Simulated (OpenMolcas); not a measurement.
# A workflow on SiH2 (SMILES [SiH2])

Wanted: a single-point energy (UHF/6-31G*), then a single-point energy (CASSCF(2,2)/6-31G*), then a single-point energy (CASPT2(2,2)/6-31G*), then a single-point energy (SC-NEVPT2(2,2)/6-31G*), then the energy (MRCI(2,2)/6-31G*) of SiH2. 

Program for the calculation: OpenMolcas 26.06.

**Experimental background.**

Silylene is a bent molecule with a singlet ground state, in which silicon keeps a lone pair of largely s character and binds the two hydrogens mainly through its p orbitals, so that the H–Si–H angle lies close to a right angle. Reference works give this angle as 92.5° [1] and, for the effective r₀ structure, 92.1° [4]; the Si–H bond length is given as 0.1516 nm [1].

The compiled rotational constants of the ground vibrational level are A₀ = 8.096 cm⁻¹, B₀ = 7.021 cm⁻¹ and C₀ = 3.700 cm⁻¹ [4]. Zero-point motion lowers them slightly, by roughly 2% or less, from the constants of the static equilibrium geometry.

The lone pair also governs the lowest singlet excitation, Ã ¹B₁ ← X̃¹A₁, which promotes one of its electrons into the empty out-of-plane p orbital. Laser-induced fluorescence in silane or disilane plasmas uses excitation at 580 nm [5]. This wavelength pumps a single vibronic band, and is neither an absorption maximum nor a vertical excitation energy.

For the energy of forming the molecule from the elements, a reference work gives an enthalpy of 273 ± 2 kJ/mol for the singlet at 298 K [3]. Older compiled values are lower: kinetic work is quoted at 243, 248, 254 ± 5 and 256 ± 5 kJ/mol [1], and another compilation gives 245.2 ± 15 kJ/mol at 298 K [2]. Later work supports a value near 273 kJ/mol, which is therefore the one to set beside a calculation. The comparison requires the singlet state, since the triplet lies well above it. As compiled figures, these values suit a general check of structure and energetics better than a fine test of method.

Sources

[1] a printed reference work, on structures and heats of formation of silylenes
[2] a printed reference work, on heats of formation of free radicals
[3] a printed reference work, on enthalpies of formation of free radicals
[4] a printed reference work, on rotational constants and geometry of small molecules
[5] a printed reference work, on laser-induced fluorescence detection of plasma species

The runs below aren't set against these values.

## 1. Starting point

The species is SiH2 (3 atoms), meant as a singlet with charge 0. SMILES: `[SiH2]`. The Si1–H3 distance was set to 3.814 Å, away from the relaxed value. At this shape a bond of the SMILES string is far longer than usual.

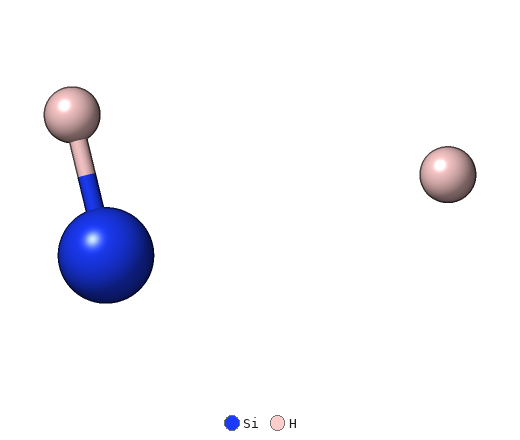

Viewed from a chosen angle; silicon blue, hydrogen pink.

## 2. A single-point energy at UHF/6-31G(d) (spherical functions) (run 1)

step1.input

```
>>> EXPORT MOLCAS_PRINT=2

&GATEWAY
 BasLib = $CurrDir
 BasisSet
 Si.6-31Gs....
 Si1 -0.704353 2.742335 -0.070648 angstrom
 End of Basis
 BasisSet
 H.6-31Gs....
 H2 0.627147 2.852335 0.665452 angstrom
 H3 -0.349100 -1.047200 -0.308900 angstrom
 End of Basis

&SEWARD

&SCF
 UHF
 Scramble = 0.25
 PrOrbitals = 1 1
```

The basis set 6-31G* is read from a file made from the Basis Set Exchange's data (not shown).

The run is started by

```
$ export MOLCAS_MEM=1860
$ pymolcas step1.input > step1.log
```

The program printed:

```text
--- Start Module: gateway ---
[...]
--- Stop Module: gateway /rc=_RC_ALL_IS_WELL_ ---
--- Start Module: seward ---
[...]
      Basis functions           22
--- Stop Module: seward /rc=_RC_ALL_IS_WELL_ ---
--- Start Module: scf ---
[...]
       Convergence after  55 Iterations
[...]
::    Total SCF energy                               -289.9077297097
[...]
      Total spin, S                                     0.6171410209
[...]
      Total electronic charge=   16.000000
      Total            charge=   -0.000000
[...]
      Dipole Moment (debye):
      Origin of the operator (angstrom)=   -0.6477    2.6187   -0.0539
                   X=  3.6331E-01               Y=  6.3737E-02               Z=  2.0469E-01           Total=  4.2184E-01
      Quadrupole Moment (debye*angstrom):
[...]
--- Stop Module: scf /rc=_RC_ALL_IS_WELL_ ---
[...]
```

Run time: 2.5 s. Hardware: 1 thread of Arm Neoverse V2, shared host; peak memory 0.37 GiB.

## 3. The energy at CASSCF(2,2)/6-31G(d) (spherical functions) (run 2)

step2.input

```
* H2Si CASSCF

&GATEWAY
 BasLib = $CurrDir
 BasisSet
 Si.6-31Gs....
 Si1 -0.704353 2.742335 -0.070648 angstrom
 End of Basis
 BasisSet
 H.6-31Gs....
 H2 0.627147 2.852335 0.665452 angstrom
 H3 -0.349100 -1.047200 -0.308900 angstrom
 End of Basis

&SEWARD

&RASSCF
 FileOrb = $CurrDir/step1.UnaOrb
 Spin = 1
 Nactel = 2 0 0
 Inactive = 7
 Ras2 = 2
 OrbListing = Nothing
```

The basis set 6-31G* is read from a file made from the Basis Set Exchange's data (not shown).

The run is started by

```
$ export MOLCAS_MEM=1860
$ pymolcas step2.input > step2.log
```

The program printed:

```text
--- Start Module: gateway ---
[...]
--- Stop Module: gateway /rc=_RC_ALL_IS_WELL_ ---
--- Start Module: seward ---
[...]
      Basis functions           22
--- Stop Module: seward /rc=_RC_ALL_IS_WELL_ ---
--- Start Module: rasscf ---
[...]
      Number of active orbitals                  2
[...]
      Spin quantum number                      0.0
[...]
      Active orbitals                            2
[...]
      Number of CSFs                             3
[...]
      Number of root(s) required                 1
[...]
      Convergence after 11 iterations
[...]
      printout of CI-coefficients larger than  0.05 for root  1
      energy=    -289.906310
      conf/sym  11     Coeff  Weight
             1  20  -0.78780 0.62062
             3  02   0.61594 0.37938
      Natural orbitals and occupation numbers for root  1
      sym 1:   1.241244   0.758756
      ************************************************************************************************************************
      *                                                    Final results                                                     *
[...]
::    RASSCF root number  1 Total energy:   -289.90631038
[...]
      Total electronic charge=   16.000000
      Total            charge=   -0.000000
[...]
      Dipole Moment (debye):
      Origin of the operator (angstrom)=   -0.6477    2.6187   -0.0539
                   X=  3.6214E-01               Y=  2.0708E-01               Z=  2.2030E-01           Total=  4.7176E-01
      Quadrupole Moment (debye*angstrom):
[...]
--- Stop Module: rasscf /rc=_RC_ALL_IS_WELL_ ---
[...]
```

It took 1.6 s on 1 thread of Arm Neoverse V2, shared host; peak memory 0.37 GiB.

## 4. The energy at CASPT2(2,2)/6-31G(d) (spherical functions) (run 3)

step3.inp

```
* H2Si CASPT2

&GATEWAY
 BasLib
 $CurrDir
 BasisSet
 Si.6-31Gs....
 Si1 -0.704353 2.742335 -0.070648 angstrom
 End of Basis
 BasisSet
 H.6-31Gs....
 H2 0.627147 2.852335 0.665452 angstrom
 H3 -0.349100 -1.047200 -0.308900 angstrom
 End of Basis

&SEWARD

&RASSCF
 FileOrb
 $CurrDir/step2.RasOrb
 Spin
 1
 Nactel
 2 0 0
 Inactive
 7
 Ras2
 2
 OrbListing
 Nothing

&CASPT2
 Imaginary
 0.1
 Frozen
 5
```

The basis set 6-31G* is read from a file made from the Basis Set Exchange's data (not shown).

The run is started by

```
$ export MOLCAS_MEM=1860
$ pymolcas step3.inp > step3.log
```

The program printed:

```text
--- Start Module: gateway ---
[...]
--- Stop Module: gateway /rc=_RC_ALL_IS_WELL_ ---
[...]
      Basis functions           22
[...]
--- Start Module: rasscf ---
[...]
      Number of active orbitals                  2
[...]
      Spin quantum number                      0.0
[...]
      Active orbitals                            2
[...]
      Number of CSFs                             3
[...]
      Number of root(s) required                 1
[...]
      Convergence after  4 iterations
[...]
      printout of CI-coefficients larger than  0.05 for root  1
      energy=    -289.906310
      conf/sym  11     Coeff  Weight
             1  20  -0.78780 0.62062
             3  02   0.61594 0.37938
      Natural orbitals and occupation numbers for root  1
      sym 1:   1.241244   0.758756
      ************************************************************************************************************************
      *                                                    Final results                                                     *
[...]
::    RASSCF root number  1 Total energy:   -289.90631038
[...]
      Total electronic charge=   16.000000
      Total            charge=   -0.000000
[...]
      Dipole Moment (debye):
      Origin of the operator (angstrom)=   -0.6477    2.6187   -0.0539
                   X=  3.6212E-01               Y=  2.0709E-01               Z=  2.2029E-01           Total=  4.7174E-01
      Quadrupole Moment (debye*angstrom):
[...]
--- Stop Module: rasscf /rc=_RC_ALL_IS_WELL_ ---
--- Start Module: caspt2 ---
[...]
 ###    WARNING: User changed nr of frozen orbitals.                         ###
 ###############################################################################
[...]
      E2 (Variational):          -0.0561259946
      Total energy:            -289.9624363740
[...]
      Reference weight:           0.96823
[...]
::    CASPT2 Root  1     Total energy:   -289.96243637
[...]
--- Stop Module: caspt2 /rc=_RC_ALL_IS_WELL_ ---
[...]
```

Wall time 1.5 s (1 thread of Arm Neoverse V2, shared host); peak memory 0.37 GiB.

## 5. The energy at SC-NEVPT2(2,2)/6-31G(d) (spherical functions) (run 4)

step4.input

```
>>> EXPORT MOLCAS_PRINT=2

&GATEWAY
 BasLib=$CurrDir
 BasisSet
 Si.6-31Gs....
 Si1 -0.704353 2.742335 -0.070648 angstrom
 End of Basis
 BasisSet
 H.6-31Gs....
 H2 0.627147 2.852335 0.665452 angstrom
 H3 -0.349100 -1.047200 -0.308900 angstrom
 End of Basis

&SEWARD

&RASSCF
 FileOrb=$CurrDir/step2.RasOrb
 Spin=1
 Nactel=2 0 0
 Inactive=7
 Ras2=2
 OrbListing=Nothing

&CASPT2
 SC-NEVPT2
 Frozen=5
```

The basis set 6-31G* is read from a file made from the Basis Set Exchange's data (not shown).

The run is started by

```
$ export MOLCAS_MEM=1860
$ pymolcas step4.input > step4.log
```

The program printed:

```text
--- Start Module: gateway ---
[...]
--- Stop Module: gateway /rc=_RC_ALL_IS_WELL_ ---
[...]
      Basis functions           22
[...]
--- Start Module: rasscf ---
[...]
      Number of active orbitals                  2
[...]
      Spin quantum number                      0.0
[...]
      Active orbitals                            2
[...]
      Number of CSFs                             3
[...]
      Number of root(s) required                 1
[...]
      Convergence after  4 iterations
[...]
      printout of CI-coefficients larger than  0.05 for root  1
      energy=    -289.906310
      conf/sym  11     Coeff  Weight
             1  20  -0.78780 0.62062
             3  02   0.61594 0.37938
      Natural orbitals and occupation numbers for root  1
      sym 1:   1.241244   0.758756
      ************************************************************************************************************************
      *                                                    Final results                                                     *
[...]
::    RASSCF root number  1 Total energy:   -289.90631038
[...]
      Total electronic charge=   16.000000
      Total            charge=   -0.000000
[...]
      Dipole Moment (debye):
      Origin of the operator (angstrom)=   -0.6477    2.6187   -0.0539
                   X=  3.6212E-01               Y=  2.0709E-01               Z=  2.2029E-01           Total=  4.7174E-01
      Quadrupole Moment (debye*angstrom):
[...]
--- Stop Module: rasscf /rc=_RC_ALL_IS_WELL_ ---
--- Start Module: caspt2 ---
[...]
 ###    WARNING: User changed nr of frozen orbitals.                         ###
 ###############################################################################
[...]
      E2 (Variational):          -0.0563224055
[...]
      E2 (Variational):          -0.0563195817
      Total energy:            -289.9626299611
[...]
      Reference weight:           0.96749
[...]
::    SC-NEVPT2 Root  1     Total energy:   -289.96262996
[...]
--- Stop Module: caspt2 /rc=_RC_ALL_IS_WELL_ ---
[...]
```

Wall time 1.5 s (1 thread of Arm Neoverse V2, shared host); peak memory 0.37 GiB.

## 6. A single-point energy at MRCI(2,2)/6-31G(d) (spherical functions) (run 5)

step5.input

```
* H2Si MRCI

&GATEWAY
 BasLib=$CurrDir
 BasisSet
 Si.6-31Gs....
 Si1 -0.704353 2.742335 -0.070648 angstrom
 End of Basis
 BasisSet
 H.6-31Gs....
 H2 0.627147 2.852335 0.665452 angstrom
 H3 -0.349100 -1.047200 -0.308900 angstrom
 End of Basis

&SEWARD

&RASSCF
 FileOrb=$CurrDir/step2.RasOrb
 Spin=1
 Nactel=2 0 0
 Inactive=7
 Ras2=2
 OrbListing=Nothing

&MOTRA
 LumOrb
 Frozen=5

&GUGA
 Electrons=6
 Spin=1
 Inactive=2
 Active=2
 CIAll=1

&MRCI
 SDCI
```

The basis set 6-31G* is read from a file made from the Basis Set Exchange's data (not shown).

The run is started by

```
$ export MOLCAS_MEM=1860
$ pymolcas step5.input > step5.log
```

The program printed:

```text
--- Start Module: gateway ---
[...]
--- Stop Module: gateway /rc=_RC_ALL_IS_WELL_ ---
[...]
      Basis functions           22
[...]
      Number of active orbitals                  2
[...]
      Spin quantum number                      0.0
[...]
      Active orbitals                            2
[...]
      Number of CSFs                             3
[...]
      Number of root(s) required                 1
[...]
      Convergence after  4 iterations
[...]
      printout of CI-coefficients larger than  0.05 for root  1
      energy=    -289.906310
      conf/sym  11     Coeff  Weight
             1  20  -0.78780 0.62062
             3  02   0.61594 0.37938
      Natural orbitals and occupation numbers for root  1
      sym 1:   1.241244   0.758756
      ************************************************************************************************************************
      *                                                    Final results                                                     *
[...]
::    RASSCF root number  1 Total energy:   -289.90631038
[...]
      Dipole Moment (debye):
      Origin of the operator (angstrom)=   -0.6477    2.6187   -0.0539
                   X=  3.6212E-01               Y=  2.0709E-01               Z=  2.2029E-01           Total=  4.7174E-01
      Quadrupole Moment (debye*angstrom):
[...]
      *** WARNING: Default frozen orbitals is overwritten by user input.
      *** Default values:   2
[...]
--- Start Module: guga ---
[...]
--- Stop Module: guga /rc=_RC_ALL_IS_WELL_ ---
--- Start Module: mrci ---
[...]
       (But an ACPF correction will be computed)
       USE THE DEFAULT ACPF G-VALUE GFAC=  0.33333333333333331
[...]
                      CI ENERGY:  -289.98122486
[...]
                ACPF CORRECTION:    -0.00325953
[...]
      Total electronic charge=   16.000000
      Total            charge=    0.000000
[...]
     ACPF CORRECTION:     -0.00325953
[...]
  CI State   1     Total energy:   -289.98122486     QDav:     -0.00499802     QACPF:     -0.00325953
[...]
--- Stop Module: mrci /rc=_RC_ALL_IS_WELL_ ---
[...]
```

It took 1.6 s on 1 thread of Arm Neoverse V2, shared host; peak memory 0.37 GiB.

## 7. Outcome

| quantity | value |
| --- | --- |
| run 1, UHF/6-31G*: total energy | -289.90773 Eh |
| run 1, UHF/6-31G*: dipole moment | 0.42 D |
| run 1, UHF/6-31G*: HOMO energy | -7.97 eV |
| run 1, UHF/6-31G*: LUMO energy | 0.01 eV |
| run 1, UHF/6-31G*: HOMO–LUMO gap | 7.98 eV |
| run 1, UHF/6-31G*: ⟨S²⟩ | 0.998 |
| run 2, CASSCF(2,2)/6-31G*: total energy | -289.90631 Eh |
| run 2, CASSCF(2,2)/6-31G*: dipole moment (CASSCF density) | 0.47 D |
| run 3, CASPT2(2,2)/6-31G*: total energy | -289.96244 Eh |
| run 3, CASPT2(2,2)/6-31G*: dipole moment (CASSCF density) | 0.47 D |
| run 4, SC-NEVPT2(2,2)/6-31G*: total energy | -289.96263 Eh |
| run 4, SC-NEVPT2(2,2)/6-31G*: dipole moment (CASSCF density) | 0.47 D |
| run 5, MRCI(2,2)/6-31G*: total energy | -289.98122 Eh |
| run 5, MRCI(2,2)/6-31G*: dipole moment (CASSCF density) | 0.47 D |

**Reading.** ⟨S²⟩ (run 1, UHF/6-31G*) is 1.00 where a pure singlet has 0.00: the reference is spin-contaminated. Mulliken charges (run 1, UHF/6-31G*) run from -0.17 on H2 to +0.17 on Si1. Mulliken charges (run 2, CASSCF(2,2)/6-31G*) run from -0.17 on H2 to +0.17 on Si1; they depend strongly on the basis. Mulliken charges (run 4, SC-NEVPT2(2,2)/6-31G*) of the CASSCF density run from -0.17 on H2 to +0.17 on Si1; they depend strongly on the basis.
